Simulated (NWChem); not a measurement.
**F2 (SMILES FF) at 6 levels**

Aim: a comparison of 6 runs (HF/STO-3G, HF/6-311+G**, B3LYP/6-31G*, CAM-B3LYP/cc-pVTZ, revPBE/cc-pVTZ) of F2. 

The results are computed with NWChem 7.3.0.

1 further run of the same task is left out (set aside as unsound or not needed).

**What is known from experiment.**

The values below, for gaseous F₂ in its electronic ground state, are compiled in reference works and serve as a guide rather than as fine tests. The bond dissociation energy is given as 37.8 kcal/mol at 298 K [1], 156 kJ/mol [3] and 1.66 eV [2]. The last exceeds the usual zero-kelvin value of 1.60 eV by about the zero-point energy. A static calculation without spin–orbit coupling gives a well deeper than the zero-kelvin dissociation energy by about 0.09 eV: some 0.06 eV is zero-point energy, and 0.03 eV comes from the spin–orbit lowering of the two separated atoms. The dissociation enthalpy at 298 K lies about 0.04 eV above the zero-kelvin value.

The equilibrium bond length is 1.4119 Å from Raman spectroscopy [4], also listed as 1.41 Å [2]. An old value of 1.435 Å [5] is too long. The rotational constant, 0.89 cm⁻¹ [9], agrees with the shorter distance; the longer one would give about 0.86 cm⁻¹.

For the stretching vibration, the harmonic constant is 916.6 cm⁻¹ [2], and this is the number to set beside a harmonic calculation. An older value of 892 cm⁻¹ [8] lies near the observed fundamental, which anharmonicity places some 20 cm⁻¹ below the harmonic constant.

The first ionisation energy is 15.686 eV [2] or, rounded, 15.7 eV [6]; an old value of 15.83 eV [7] is high against the usual 15.7 eV. The electron affinity is 2.96 eV [10], an older value slightly below the usual 3.0–3.1 eV. It is to be compared with a calculation in which the anion is relaxed to its own, much longer bond length. The polarizability volume is 1.3 Å³ [11], a rounded older value.

Sources

[1] a printed reference work, on bond dissociation energies of gaseous molecules
[2] a printed reference work, on atomic polarizabilities and spectroscopic constants of diatomic molecules
[3] a printed reference work, on preparation and properties of halogen fluorides
[4] a printed reference work, on bond lengths and angles of gas-phase inorganic molecules
[5] a printed reference work, on semiempirical orbital calculations compared with observed diatomic molecules
[6] a printed reference work, on Hartree-Fock wave functions of diatomic molecules
[7] a printed reference work, on ionisation energies of atoms and small molecules
[8] a printed reference work, on real-space finite-difference calculations of diatomic molecules
[9] a printed reference work, on rotational energy levels and spectroscopy of linear molecules
[10] a printed reference work, on molecular dipole moments, polarizabilities and electron affinities
[11] a printed reference work, on intermolecular forces, dipole moments and molecular polarizabilities

This is context; the session makes no direct comparison.

**1. The molecule**

F2 has 2 atoms, charge 0, and is taken as a singlet. SMILES: `FF`. The shape is that of a PBE0-D4/def2-TZVP optimisation.

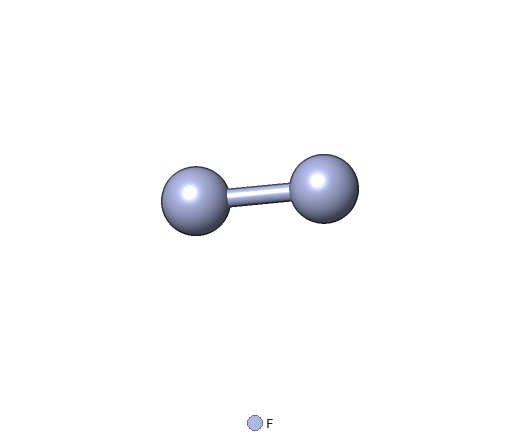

The structure, seen from a chosen angle (fluorine light blue).

**2. Energy and gradient at HF/STO-3G (run 1)**

run.py

```python
from ase import Atoms
from ase.calculators.nwchem import NWChem

system = Atoms('FF', positions=[
    [-0.583900, 0.212400, -0.295000],
    [0.583900, -0.212400, 0.295000],
])

calc = NWChem(
    label='calc',
    theory='scf',
    memory='2200 mb',
    basis='STO-3G',
    basispar='spherical bse',
    scf={'nopen': '0', 'rhf': None, 'thresh': '1e-08', 'maxiter': '80'},
)
system.calc = calc

forces = system.get_forces()
e = system.get_potential_energy()
print(f"E = {e:.6f} eV")
print("forces (eV/A):")
for s, f in zip(system.symbols, forces):
    print(f"{s:2s} {f[0]:10.5f} {f[1]:10.5f} {f[2]:10.5f}")
print("dipole (e A):", system.get_dipole_moment().round(4))
```

Command:

```sh
$ export ASE_NWCHEM_COMMAND="nwchem PREFIX.nwi > PREFIX.nwo"
$ python run.py
```

Standard output:

```text
E = -5332.769148 eV
forces (eV/A):
F     4.25636   -1.54832    2.15042
F    -4.25636    1.54832   -2.15042
dipole (e A): [-0.  0. -0.]
```

The calculator wrote calc.nwi:

```
title "calc"

permanent_dir calc

scratch_dir calc

start calc

geometry units angstrom nocenter noautosym noautoz
  F  -5.8389999999999997e-01 2.1240000000000001e-01 -2.9499999999999998e-01
  F  5.8389999999999997e-01 -2.1240000000000001e-01 2.9499999999999998e-01
end

memory 2200 mb

basis spherical bse noprint
   * library STO-3G
end

scf
  nopen 0
  rhf
  thresh 1e-08
  maxiter 80
end

task scf gradient
```

calc.nwo:

```text
Northwest Computational Chemistry Package (NWChem) 7.3.0
             --------------------------------------------------------

           Job information
           ---------------

    nwchem branch   = 7.3.0
    use scalapack   = T
    input           = calc.nwi
    prefix          = calc.
    data base       = calc/calc.db
    status          = startup
    nproc           =        1

           Memory information
           ------------------

    heap     =     72089598 doubles =      550.0 Mbytes
    stack    =     72089595 doubles =      550.0 Mbytes
    global   =    144179200 doubles =     1100.0 Mbytes (distinct from heap & stack)
    total    =    288358393 doubles =     2200.0 Mbytes
    verify   = yes
    hardfail = no

[... 89 lines left out ...]
 Convergence threshold     :          1.000E-08
[... 11 lines left out ...]
       Final RHF  results
[... 3 lines left out ...]
      One-electron energy =   -338.671994795104
[... 1 line left out ...]
 Nuclear repulsion energy =     31.159453005178
[... 18 lines left out ...]
                       ROHF Final Molecular Orbital Analysis
[... 98 lines left out ...]
                              NWChem Gradients Module
                              -----------------------

                                       calc

  wavefunction    =   RHF

                         RHF ENERGY GRADIENTS

    atom               coordinates                        gradient
                 x          y          z           x          y          z
   1 F      -1.103411   0.401378  -0.557469   -0.082773   0.030110  -0.041819
   2 F       1.103411  -0.401378   0.557469    0.082773  -0.030110   0.041819

                 ----------------------------------------
                 |  Time  |  1-e(secs)   |  2-e(secs)   |
                 ----------------------------------------
                 |  CPU   |       0.00   |       0.00   |
                 ----------------------------------------
                 |  WALL  |       0.00   |       0.00   |
                 ----------------------------------------

 Task  times  cpu:        0.0s     wall:        0.0s
 Total times  cpu:        0.0s     wall:        0.0s
```

It took 0.9 s on 1 thread of Intel Xeon 6975P-C (Granite Rapids), shared host; peak memory 0.1 GiB.

**3. Energy and forces at HF/6-311+G(d,p) (run 2)**

run.py

```python
from ase import Atoms
from ase.calculators.nwchem import NWChem

mol = Atoms('FF', positions=[
    [-0.583900, 0.212400, -0.295000],
    [0.583900, -0.212400, 0.295000],
])

calc = NWChem(
    label='f2',
    theory='scf',
    memory='2200 mb',
    basis='6-311+G**',
    basispar='spherical bse',
    scf={'nopen': '0', 'rhf': None, 'thresh': '1e-08', 'maxiter': '80', 'print': 'low'},
)
mol.calc = calc

forces = mol.get_forces()
print(f"energy = {mol.get_potential_energy():.6f} eV")
print("forces (eV/A):")
for s, f in zip(mol.symbols, forces):
    print(f"{s:2s} {f[0]:10.5f} {f[1]:10.5f} {f[2]:10.5f}")
```

Command:

```sh
$ export ASE_NWCHEM_COMMAND="nwchem PREFIX.nwi > PREFIX.nwo"
$ python run.py
```

Standard output:

```text
energy = -5407.866118 eV
forces (eV/A):
F     1.77005   -0.64386    0.89428
F    -1.77005    0.64386   -0.89428
```

The calculator wrote f2.nwi:

```
title "f2"

permanent_dir f2

scratch_dir f2

start f2

geometry units angstrom nocenter noautosym noautoz
  F  -5.8389999999999997e-01 2.1240000000000001e-01 -2.9499999999999998e-01
  F  5.8389999999999997e-01 -2.1240000000000001e-01 2.9499999999999998e-01
end

memory 2200 mb

basis spherical bse noprint
   * library 6-311+G**
end

scf
  nopen 0
  rhf
  thresh 1e-08
  maxiter 80
  print low
end

task scf gradient
```

f2.nwo:

```text
Northwest Computational Chemistry Package (NWChem) 7.3.0
             --------------------------------------------------------

           Job information
           ---------------

    nwchem branch   = 7.3.0
    use scalapack   = T
    input           = f2.nwi
    prefix          = f2.
    data base       = f2/f2.db
    status          = startup
    nproc           =        1

           Memory information
           ------------------

    heap     =     72089596 doubles =      550.0 Mbytes
    stack    =     72089601 doubles =      550.0 Mbytes
    global   =    144179200 doubles =     1100.0 Mbytes (distinct from heap & stack)
    total    =    288358397 doubles =     2200.0 Mbytes
    verify   = yes
    hardfail = no

[... 32 lines left out ...]
            Nuclear Dipole moment (a.u.)
[... 29 lines left out ...]
 Forming initial guess at       0.0s

 Starting SCF solution at       0.1s

       Final RHF  results
       ------------------

         Total SCF energy =   -198.735415865141
      One-electron energy =   -339.977091975254
      Two-electron energy =    110.082223104936
 Nuclear repulsion energy =     31.159453005178

        Time for solution =      0.6s

                              NWChem Gradients Module
                              -----------------------

                         RHF ENERGY GRADIENTS

    atom               coordinates                        gradient
                 x          y          z           x          y          z
   1 F      -1.103411   0.401378  -0.557469   -0.034422   0.012521  -0.017391
   2 F       1.103411  -0.401378   0.557469    0.034422  -0.012521   0.017391

 Task  times  cpu:        0.7s     wall:        0.7s
 Total times  cpu:        0.7s     wall:        0.7s
```

Wall time 1.6 s (1 thread of Intel Xeon 6975P-C (Granite Rapids), shared host); peak memory 0.1 GiB.

Runs 3 to 5 aren't shown in full; the table further down has their settings and results.

**4. Energy and forces at revPBE/cc-pVTZ (run 6)**

job.nw

```
start job
title "F2 revPBE"
memory stack 880 mb heap 220 mb global 1100 mb
geometry units angstroms noautosym nocenter noautoz
 F    -0.583900    0.212400   -0.295000
 F     0.583900   -0.212400    0.295000
end
basis "ao basis" spherical bse
 * library cc-pVTZ
end
dft
 xc revpbe cpbe96
 grid xfine
 convergence energy 1e-08
 maxiter 100
 mulliken
end
task dft gradient
```

Command:

```sh
$ nwchem job.nw > job.out
```

Standard output:

```text
[...]
          Wavefunction type:  closed shell.
          No. of atoms     :     2
          No. of electrons :    18
[...]
          Charge           :     0
          Spin multiplicity:     1
[...]
          AO basis - number of functions:    60
[...]
              XC Information
              --------------
                        RevPBE Exchange Functional  1.000
            Perdew 1991 LDA Correlation Functional  1.000 local
           PerdewBurkeErnz. Correlation Functional  1.000 non-local
[...]
 d= 0,ls=0.0,diis     1   -199.4932839105 -2.31D+02  5.20D-03  7.19D-01     0.5
[...]
 d= 0,ls=0.0,diis     7   -199.5281426275 -2.80D-11  3.02D-08  5.04D-12     2.9
         Total DFT energy =     -199.528142627524
      One electron energy =     -340.228559943005
           Coulomb energy =      130.258307554908
    Exchange-Corr. energy =      -20.717343244606
 Nuclear repulsion energy =       31.159453005178
[...]
      Total Density - Mulliken Population Analysis
     ---------------------------------------------
    Atom       Charge   Shell Charges
 -----------   ------   -------------------------------------------------------
    1 F    9     9.00   1.94  0.29  1.08  0.66  1.54  2.27  1.20  0.00  0.02  0.00
    2 F    9     9.00   1.94  0.29  1.08  0.66  1.54  2.27  1.20  0.00  0.02  0.00
[...]
  wavefunction    = closed shell
                         DFT ENERGY GRADIENTS
    atom               coordinates                        gradient
                 x          y          z           x          y          z
   1 F      -1.103411   0.401378  -0.557469    0.028766  -0.010464   0.014533
   2 F       1.103411  -0.401378   0.557469   -0.028766   0.010464  -0.014533
[...]
```

Wall time 4.2 s (1 thread of Intel Xeon 6975P-C (Granite Rapids), shared host); peak memory 0.13 GiB.

**5. All runs side by side**

```tsv
run	level	iteration cap	module	energy (Eh)	dipole moment (D)	HOMO energy (eV)	LUMO energy (eV)	wall time
1	HF/STO-3G	80	scf	-195.975653	0.00	-12.63	10.38	0.9 s
2	HF/6-311+G**	80	scf	-198.735416	–	–	–	1.6 s
3	B3LYP/6-31G* (spherical functions)	100	dft	-199.494761	0.00	-10.55	-2.94	1.5 s
4	B3LYP/6-31G* (Cartesian functions)	100	dft	-199.497677	0.00	-10.54	-2.92	1.5 s
5	CAM-B3LYP/cc-pVTZ	100	dft	-199.539953	0.00	-13.09	-1.79	11 s
6	revPBE/cc-pVTZ	100	dft	-199.528143	0.00	-8.92	-4.68	4.2 s
```

**6. Summary of results**

| quantity | value |
| --- | --- |
| run 6: total energy | -199.52814 Eh |
| run 6: dipole moment | 0.00 D |
| run 6: HOMO energy | -8.92 eV |
| run 6: LUMO energy | -4.68 eV |
| run 6: HOMO–LUMO gap | 4.24 eV |
| run 6: largest force on an atom | 1.742 eV/Å |

Over runs 1, 3, 4, 5, 6 the HOMO–LUMO gap runs from 4.24 eV (revPBE/cc-pVTZ) to 23.01 eV (HF/STO-3G). The two ends differ in method and basis. Totals of different functionals can't be ranked against each other. In run 1 the basis is minimal, so the values are rough. All runs together took 21 s, the longest 11 s.
